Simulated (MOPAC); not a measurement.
**PM3 run of BCl3 (SMILES ClB(Cl)Cl)**

Aim: the vertical ionisation energy of BCl3 at PM3, from 2 runs. 

Program for the calculation: MOPAC 23.2.5.

7 further runs of the same task are left out: 7 set aside as unsound or not needed.

**What is known from experiment.**

Boron trichloride is a planar, trigonal molecule (D₃h) in which three equal B–Cl σ bonds are supplemented by π donation from chlorine into the otherwise empty boron p orbital.

The bond length from gas electron diffraction is 1.742 Å [6]. An older compiled value, 1.72 ± 0.01 Å [5], is short against the modern distance of about 1.74 Å, and the diffraction value is to be preferred. Being averaged over vibration, the latter exceeds the equilibrium distance by some thousandths of an ångström, which matters at the precision quoted.

The π system and the chlorine lone pairs appear in compiled ultraviolet photoelectron data for the gas. The first ionisation, from the in-plane lone-pair orbital 1a₂′, has an adiabatic energy of 11.64 ± 0.02 eV and a vertical energy of 11.73 ± 0.01 eV [4]. For the band assigned to 1e″, the out-of-plane lone pairs, the corresponding energies are 12.19 ± 0.04 and 12.39 ± 0.02 eV [4]; this assignment is disputed, and another study gives the band to the in-plane orbital 3e′. The π-bonding orbital 1a₂″ follows at 14.22 ± 0.02 eV adiabatic and 14.42 ± 0.01 eV vertical [4]. The vertical energies are the ones to set beside a calculation that keeps the cation at the neutral geometry; the adiabatic ones call for a relaxed cation.

The strength of the bonds is reflected in the enthalpy of formation of the gas from the elements, compiled as −96.5 kcal/mol at 298 K [1, 2]. The value of −403.76 kJ/mol in another reference work [3] is the same figure in other units, so the three entries are best counted as one.

Sources

[1] a printed reference work, on thermochemical data for barium, beryllium, bismuth, boron compounds
[2] a printed reference work, on standard thermodynamic properties of inorganic and organic compounds
[3] a printed reference work, on standard thermodynamic data of inorganic and organic substances
[4] a printed reference work, on ultraviolet photoelectron ionization energies of small molecules
[5] a printed reference work, on bond lengths and angles of inorganic molecules
[6] a printed reference work, on gas-phase structures of small inorganic molecules

This is context; the session makes no direct comparison.

### 1 The system as given

BCl3: 4 atoms, total charge 0, spin state singlet. As SMILES, `ClB(Cl)Cl`. The shape was relaxed beforehand at PM3.

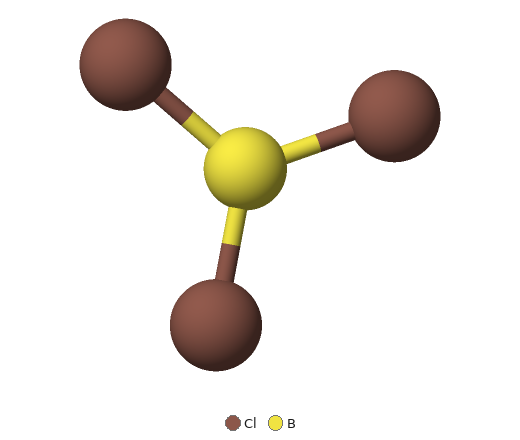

The structure, seen from a chosen angle (chlorine brown, boron yellow).

### 2 Vibrational wavenumbers at PM3

File bcl3.mop:

```
PM3 THERMO(298,398,100) FORCE THREADS=1 AUX(PRECISION=6)
BCl3

Cl    -0.254614 +1     0.487301 +1     1.585851 +1
B      0.003424 +1    -0.000934 +1     0.002312 +1
Cl     0.910610 +1    -1.375641 +1    -0.313870 +1
Cl    -0.645993 +1     0.884909 +1    -1.264987 +1
```

Run with:

```bash
$ mopac bcl3.mop
```

bcl3.out, shortened:

```text
MOPAC v23.2.5
PM3 CALCULATION RESULTS
[...]
           Empirical Formula: Cl3 B  =     4 atoms
      MOLECULAR POINT GROUP   :   D3h
[...]
 DIPOLE           X         Y         Z       TOTAL
 POINT-CHG.    -0.000    -0.001     0.000     0.001
 HYBRID         0.000    -0.000    -0.000     0.000
 SUM           -0.000    -0.001     0.000     0.001
          GRADIENT NORM =   0.05169
[...]
          ZERO POINT ENERGY       4.249 KCAL/MOL
[...]
 FREQUENCY           251.39         Cl1 -- Cl3         +20.0% ( 95.1%)      0.0%
[...]
 FREQUENCY           454.09         B 2 -- Cl4         +33.2% ( 93.8%)      0.0%
[...]
 FREQUENCY           488.74         Cl3 -- Cl4         +23.7% ( 74.8%)    100.0%
[...]
 FREQUENCY           763.38         B 2 -- Cl3         +35.2% ( 93.5%)     91.4%
[...]
   TEMP. (K)   PARTITION FUNCTION   H.O.F.    ENTHALPY  HEAT CAPACITY ENTROPY
                                   KCAL/MOL   CAL/MOLE    CAL/K/MOL  CAL/K/MOL
 298.00  VIB.     0.2647D+01                  1028.7807     7.5709     5.3867
         ROT.     0.3291D+05                   888.2803     2.9808    23.6509
         INT.     0.8712D+05                  1917.0610    10.5517    29.0376
         TRA.     0.1226D+28                  1480.4672     4.9680    40.1881
         TOT.                      -89.571    3397.5282    15.5197    69.2257
 298.00  VIB.     0.2647D+01                  1028.7807     7.5709     5.3867
         ROT.     0.3291D+05                   888.2803     2.9808    23.6509
[...]
           FORCE CONSTANT IN CARTESIAN COORDINATES (Millidynes/A)
    ATOM   CHEMICAL       X               Y               Z
   NUMBER   SYMBOL  FORCE CONSTANT  FORCE CONSTANT  FORCE CONSTANT
      1      Cl        3.375834        0.480692        0.132445
      2       B        3.110949        3.110949        1.192137
      3      Cl        1.204137        2.652389        0.132445
      4      Cl        1.204818        2.651707        0.132445
[...]
 * JOB ENDED NORMALLY *
[...]
```

Run time: 0.04 s. Hardware: 1 thread of Arm Neoverse N1, shared host.

### 3 The doublet cation: the energy at PM3

File bcl3.mop:

```
pm3 disp doublet 1scf charge=1 threads=1 aux(precision=6)
energy of BCl3

Cl -0.254614 1 0.487301 1 1.585851 1
B 0.003424 1 -0.000934 1 0.002312 1
Cl 0.910610 1 -1.375641 1 -0.313870 1
Cl -0.645993 1 0.884909 1 -1.264987 1
```

Run with:

```bash
$ mopac bcl3.mop
```

bcl3.out, shortened:

```text
MOPAC v23.2.5
PM3 CALCULATION RESULTS
[...]
           Empirical Formula: Cl3 B  =     4 atoms
      MOLECULAR POINT GROUP   :   D3h
[...]
     SCF FIELD WAS ACHIEVED
[...]
                              SUM =        142.73763 KCAL/MOL = FINAL HEAT OF FORMATION
          TOTAL ENERGY            =      -1039.07376 EV
          ELECTRONIC ENERGY       =      -2235.13737 EV
          CORE-CORE REPULSION     =       1196.06361 EV
          COSMO AREA              =        113.86 SQUARE ANGSTROMS
          COSMO VOLUME            =        100.71 CUBIC ANGSTROMS
          IONIZATION POTENTIAL    =         14.554792 EV
          ALPHA SOMO LUMO (EV)    =        -15.293 -5.705
          BETA  SOMO LUMO (EV)    =        -14.555 -9.731
          NO. OF ALPHA ELECTRONS  =         12
          NO. OF BETA  ELECTRONS  =         11
          MOLECULAR WEIGHT        =        117.1690         POINT GROUP:  D3h
[...]
                             CARTESIAN COORDINATES
   1   Cl       -0.254614000     0.487301000     1.585851000
   2    B        0.003424000    -0.000934000     0.002312000
   3   Cl        0.910610000    -1.375641000    -0.313870000
   4   Cl       -0.645993000     0.884909000    -1.264987000
           Empirical Formula: Cl3 B  =     4 atoms
      MOLECULAR POINT GROUP   :   D3h
[...]
              NET ATOMIC CHARGES AND DIPOLE CONTRIBUTIONS
  ATOM NO.   TYPE          CHARGE      No. of ELECS.   s-Pop       p-Pop
    1         Cl           0.628031        6.3720     1.95772     4.41425
    2          B          -0.886738        3.8867     1.06435     2.82238
    3         Cl           0.632691        6.3673     1.95770     4.40961
    4         Cl           0.626016        6.3740     1.95773     4.41625
 DIPOLE           X         Y         Z       TOTAL
 POINT-CHG.     0.026    -0.040     0.005     0.048
 HYBRID         0.000     0.000    -0.000     0.000
 SUM            0.026    -0.040     0.005     0.048
[...]
                    (S**2)  =    0.751518
[...]
 * JOB ENDED NORMALLY *
[...]
```

It took 0.04 s on 1 thread of Arm Neoverse N1, shared host.

### 4 Outcome

Level: PM3.

| quantity | value |
| --- | --- |
| run 2, PM3: heat of formation | -89.6 kcal/mol |
| run 2, PM3: lowest harmonic wavenumber | 251 cm⁻¹ |
| run 2, PM3: highest harmonic wavenumber | 763 cm⁻¹ |
| run 2, PM3: zero-point energy | 17.8 kJ/mol |
| doublet cation: total energy | -38.18526 Eh |
| doublet cation: HOMO energy (over α and β) | -14.55 eV |
| doublet cation: LUMO energy (over α and β) | -9.73 eV |
| doublet cation: heat of formation | 142.7 kcal/mol |
| doublet cation: ⟨S²⟩ | 0.752 |
| vertical ionisation energy (to the doublet cation) | 10.074 eV |

What this shows: Removing an electron at fixed nuclei costs 10.07 eV (972 kJ/mol). All 6 modes (run 2, PM3) are real, so the shape is a minimum at this level.
